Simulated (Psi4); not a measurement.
# NaF (SMILES [F][Na]) at r2SCAN/cc-pVTZ

What is the vertical singlet–triplet gap of NaF at r2SCAN/cc-pVTZ? 

The calculation is run with Psi4 1.11.

**What is known from experiment.**

All values here are compiled ones from reference works and refer to the gas-phase monomer, not to the rock-salt crystal, where the Na–F distance is much longer, nor to the dimer Na₂F₂, which is also present in the vapour. They serve as general benchmarks rather than fine tests.

Structural measurements give the equilibrium Na–F distance, listed as 192.6 pm [2] and as 1.93 Å [1]; the second agrees with the first after rounding.

Vibrational spectroscopy gives a harmonic stretching wavenumber of 536 cm⁻¹ for the gas-phase molecule [7]. Another compilation has 536.1 cm⁻¹ and calls it the fundamental [2], but this too is most probably the harmonic constant. The distinction matters for a calculation, because anharmonicity places the fundamental of NaF below its harmonic wavenumber by roughly 7 cm⁻¹, far more than the last digit quoted.

Electrical measurements give the dipole moment, which is large, as expected for a strongly ionic molecule. The compiled magnitudes are 8.12 D [1] and 8.16 D [6], with a further entry of 27.22 × 10⁻³⁰ C m [2], which is equivalent to the higher of the two. The difference of 0.04 D, or about half a per cent, is probably not scatter: the lower value appears to refer to the equilibrium distance and the higher to the vibrational ground state.

Thermochemical data give the enthalpy of formation of the gas from the elements as −69.2 kcal/mol at 298.15 K [8]; this is an old compiled value. For the energy needed to break the bond, the tabulated figures are 113.9 kcal/mol [4], 114.5 kcal/mol [5] and 115 kcal/mol [3]. These three span 1.1 kcal/mol, or about one per cent of the bond energy.

Sources

[1] a printed reference work, on thermodynamic properties and molecular dipole moments tables
[2] a printed reference work, on ionic bonding in gas-phase alkali halide molecules
[3] a printed reference work, on lone pairs, electronegativity and diatomic bond energies
[4] a printed reference work, on bonding in heteronuclear diatomic molecules
[5] a printed reference work, on polar covalence and bond energies of gaseous halides
[6] a printed reference work, on bond lengths and dipole moments of small molecules
[7] a printed reference work, on vibrational frequencies versus valence and coordination number
[8] a printed reference work, on thermodynamic tables of gaseous halides and elements

The runs below aren't set against these values.

**1. Starting point**

NaF: 2 atoms, total charge 0, spin state singlet. As SMILES, `[F][Na]`. The shape is that of a PBE0-D4/def2-TZVP optimisation.

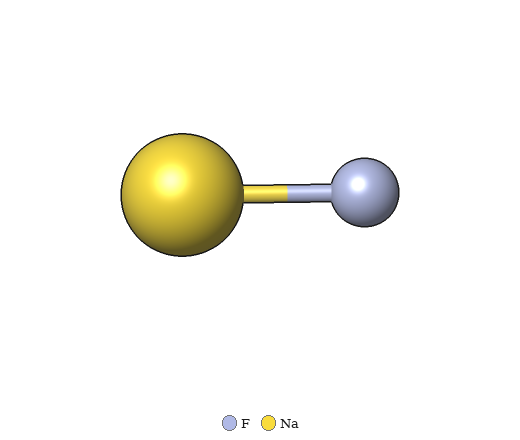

Viewed from a chosen angle; fluorine light blue, sodium yellow.

**2. Energy and gradient at r2SCAN/cc-pVTZ**

The input, input.dat:

```
memory 1.6 GB

molecule {
  F     -0.804100     0.240100    -0.422400
  Na     0.833600    -0.300300     0.426500
  symmetry c1
}

set globals {
  basis cc-pVTZ
  puream true
  e_convergence 1e-09
  d_convergence 1e-08
  scf_type pk
  dft_radial_points 99
  dft_spherical_points 590
}

e_tot = gradient("r2scan")
```

The run is started by

```console
$ psi4 -n 1 input.dat output.dat
```

output.dat:

```text
[...]
  Running in c1 symmetry.
[...]
  Nuclear repulsion =   27.254943605581587
[...]
  Multiplicity = 1
[...]
  Nalpha       = 10
  Nbeta        = 10
[...]
    Number of basis functions: 64
[...]
   @RKS iter   1:  -261.97419029322202   -2.73256e-01   1.10436e-02 ADIIS/DIIS
[...]
   @RKS iter  10:  -262.14663152194822   -3.34808e-11   2.47796e-09 DIIS
[...]
    Orbital Energies [Eh]
    ---------------------
    Doubly Occupied:
       1A    -38.244429     2A    -24.277892     3A     -2.170795
       4A     -1.092615     5A     -1.092615     6A     -1.089933
       7A     -0.903026     8A     -0.195171     9A     -0.188818
      10A     -0.188818
[...]
  @RKS Final Energy:  -262.14663152194822
   => Energetics <=
    Nuclear Repulsion Energy =             27.2549436055815875
    One-Electron Energy =                -423.9033596389855347
    Two-Electron Energy =                 159.4371486141466221
    DFT Exchange-Correlation Energy =     -24.9353641026909365
    Empirical Dispersion Energy =           0.0000000000000000
    VV10 Nonlocal Energy =                  0.0000000000000000
    Total Energy =                       -262.1466315219482226
[...]
 Multipole Moments:
 ------------------------------------------------------------------------------------
     Multipole            Electronic (a.u.)      Nuclear  (a.u.)        Total (a.u.)
 ------------------------------------------------------------------------------------
 L = 1.  Multiply by 2.5417464519 to convert [e a0] to [Debye]
 Dipole X            :         -0.0000000           -0.0000000           -0.0000000
 Dipole Y            :          0.0000000            0.0000000            0.0000000
 Dipole Z            :          2.9370747            0.1794646            3.1165393
 Magnitude           :                                                    3.1165393
[...]
  -Total Gradient:
     Atom            X                  Y                   Z
    ------   -----------------  -----------------  -----------------
       1       -0.000000000000     0.000000000000     0.003884553526
       2        0.000000000000     0.000000000000    -0.004199662707
[...]
```

Run time: 23 s. Hardware: 1 thread of Intel Xeon at 2.80GHz (Skylake/Cascade Lake), shared host; peak memory 1.2 GiB.

**3. The triplet: a single-point energy at U-r2SCAN/cc-pVTZ**

The input, fna.inp:

```
memory 1600 MB

molecule m {
  0 3
  F
  Na 1 1.922167
  symmetry c1
  no_reorient
  no_com
}

set basis cc-pVTZ
set reference uks
set puream true
set e_convergence 1e-09
set d_convergence 1e-08
set scf_type pk
set dft_radial_points 99
set dft_spherical_points 590
set maxiter 100

E, wfn = energy("r2scan", return_wfn=True)
oeprop(wfn, "QUADRUPOLE", "MAYER_INDICES", "MULLIKEN_CHARGES", title="R2SCAN")
```

The run is started by

```console
$ psi4 fna.inp fna.out -n 1
```

fna.out, cut to the lines that bear on the results:

```text
[...]
  Running in c1 symmetry.
[...]
  Nuclear repulsion =   27.254938752111549
[...]
  Multiplicity = 3
[...]
  Nalpha       = 11
  Nbeta        = 9
[...]
    Number of basis functions: 64
[...]
   @UKS iter   1:  -261.94304319898799   -2.42109e-01   2.62599e-03 ADIIS/DIIS
[...]
   @UKS iter   9:  -261.95040388085476   -1.02318e-12   9.19482e-09 DIIS
[...]
   @S^2 Observed:                2.002206581E+00
[...]
  @UKS Final Energy:  -261.95040388085476
   => Energetics <=
    Nuclear Repulsion Energy =             27.2549387521115491
    One-Electron Energy =                -420.6964585370772056
    Two-Electron Energy =                 156.2360601780350180
    DFT Exchange-Correlation Energy =     -24.7449442739241299
    Empirical Dispersion Energy =           0.0000000000000000
    VV10 Nonlocal Energy =                  0.0000000000000000
    Total Energy =                       -261.9504038808547648
[...]
 Multipole Moments:
 ------------------------------------------------------------------------------------
     Multipole            Electronic (a.u.)      Nuclear  (a.u.)        Total (a.u.)
 ------------------------------------------------------------------------------------
 L = 1.  Multiply by 2.5417464519 to convert [e a0] to [Debye]
 Dipole X            :          0.0000000            0.0000000            0.0000000
 Dipole Y            :          0.0000000            0.0000000            0.0000000
 Dipole Z            :         -0.9940748            0.1794646           -0.8146102
 Magnitude           :                                                    0.8146102
 L = 2.  Multiply by 1.3450342976 to convert [e a0^2] to [Debye ang]
 Quadrupole XX       :        -13.3155977            0.0000000          -13.3155977
 Quadrupole XY       :          0.0009254            0.0000000            0.0009254
[...]
  Mulliken Charges: (a.u.)
   Center  Symbol    Alpha    Beta     Spin     Total
       1     F     4.97392  3.96906  1.00486  0.05702
       2    NA     6.02608  5.03094  0.99514 -0.05702
   Total alpha = 11.00000, Total beta =  9.00000, Total charge =  0.00000
  Mayer Bond Indices:
  Total Bond Index:
  Irrep: 1 Size: 2 x 2
                 1                   2
[...]
```

It took 16 s on 1 thread of Intel Xeon at 2.80GHz (Skylake/Cascade Lake), shared host; peak memory 1.2 GiB.

**4. Outcome**

Level: r2SCAN/cc-pVTZ.

```
                                        quantity          value
                           singlet: total energy  -262.14663 Eh
                          singlet: dipole moment         7.92 D
                            singlet: HOMO energy       -5.14 eV
                            singlet: LUMO energy       -1.27 eV
                          singlet: HOMO–LUMO gap        3.87 eV
               singlet: largest force on an atom     0.216 eV/Å
                           triplet: total energy  -261.95040 Eh
                          triplet: dipole moment         2.07 D
     triplet: HOMO energy (highest over α and β)       -2.79 eV
                                   triplet: ⟨S²⟩          2.002
vertical energy of the triplet above the singlet       5.340 eV
```

In words: At this shape the triplet lies 5.34 eV (515 kJ/mol) above the singlet.
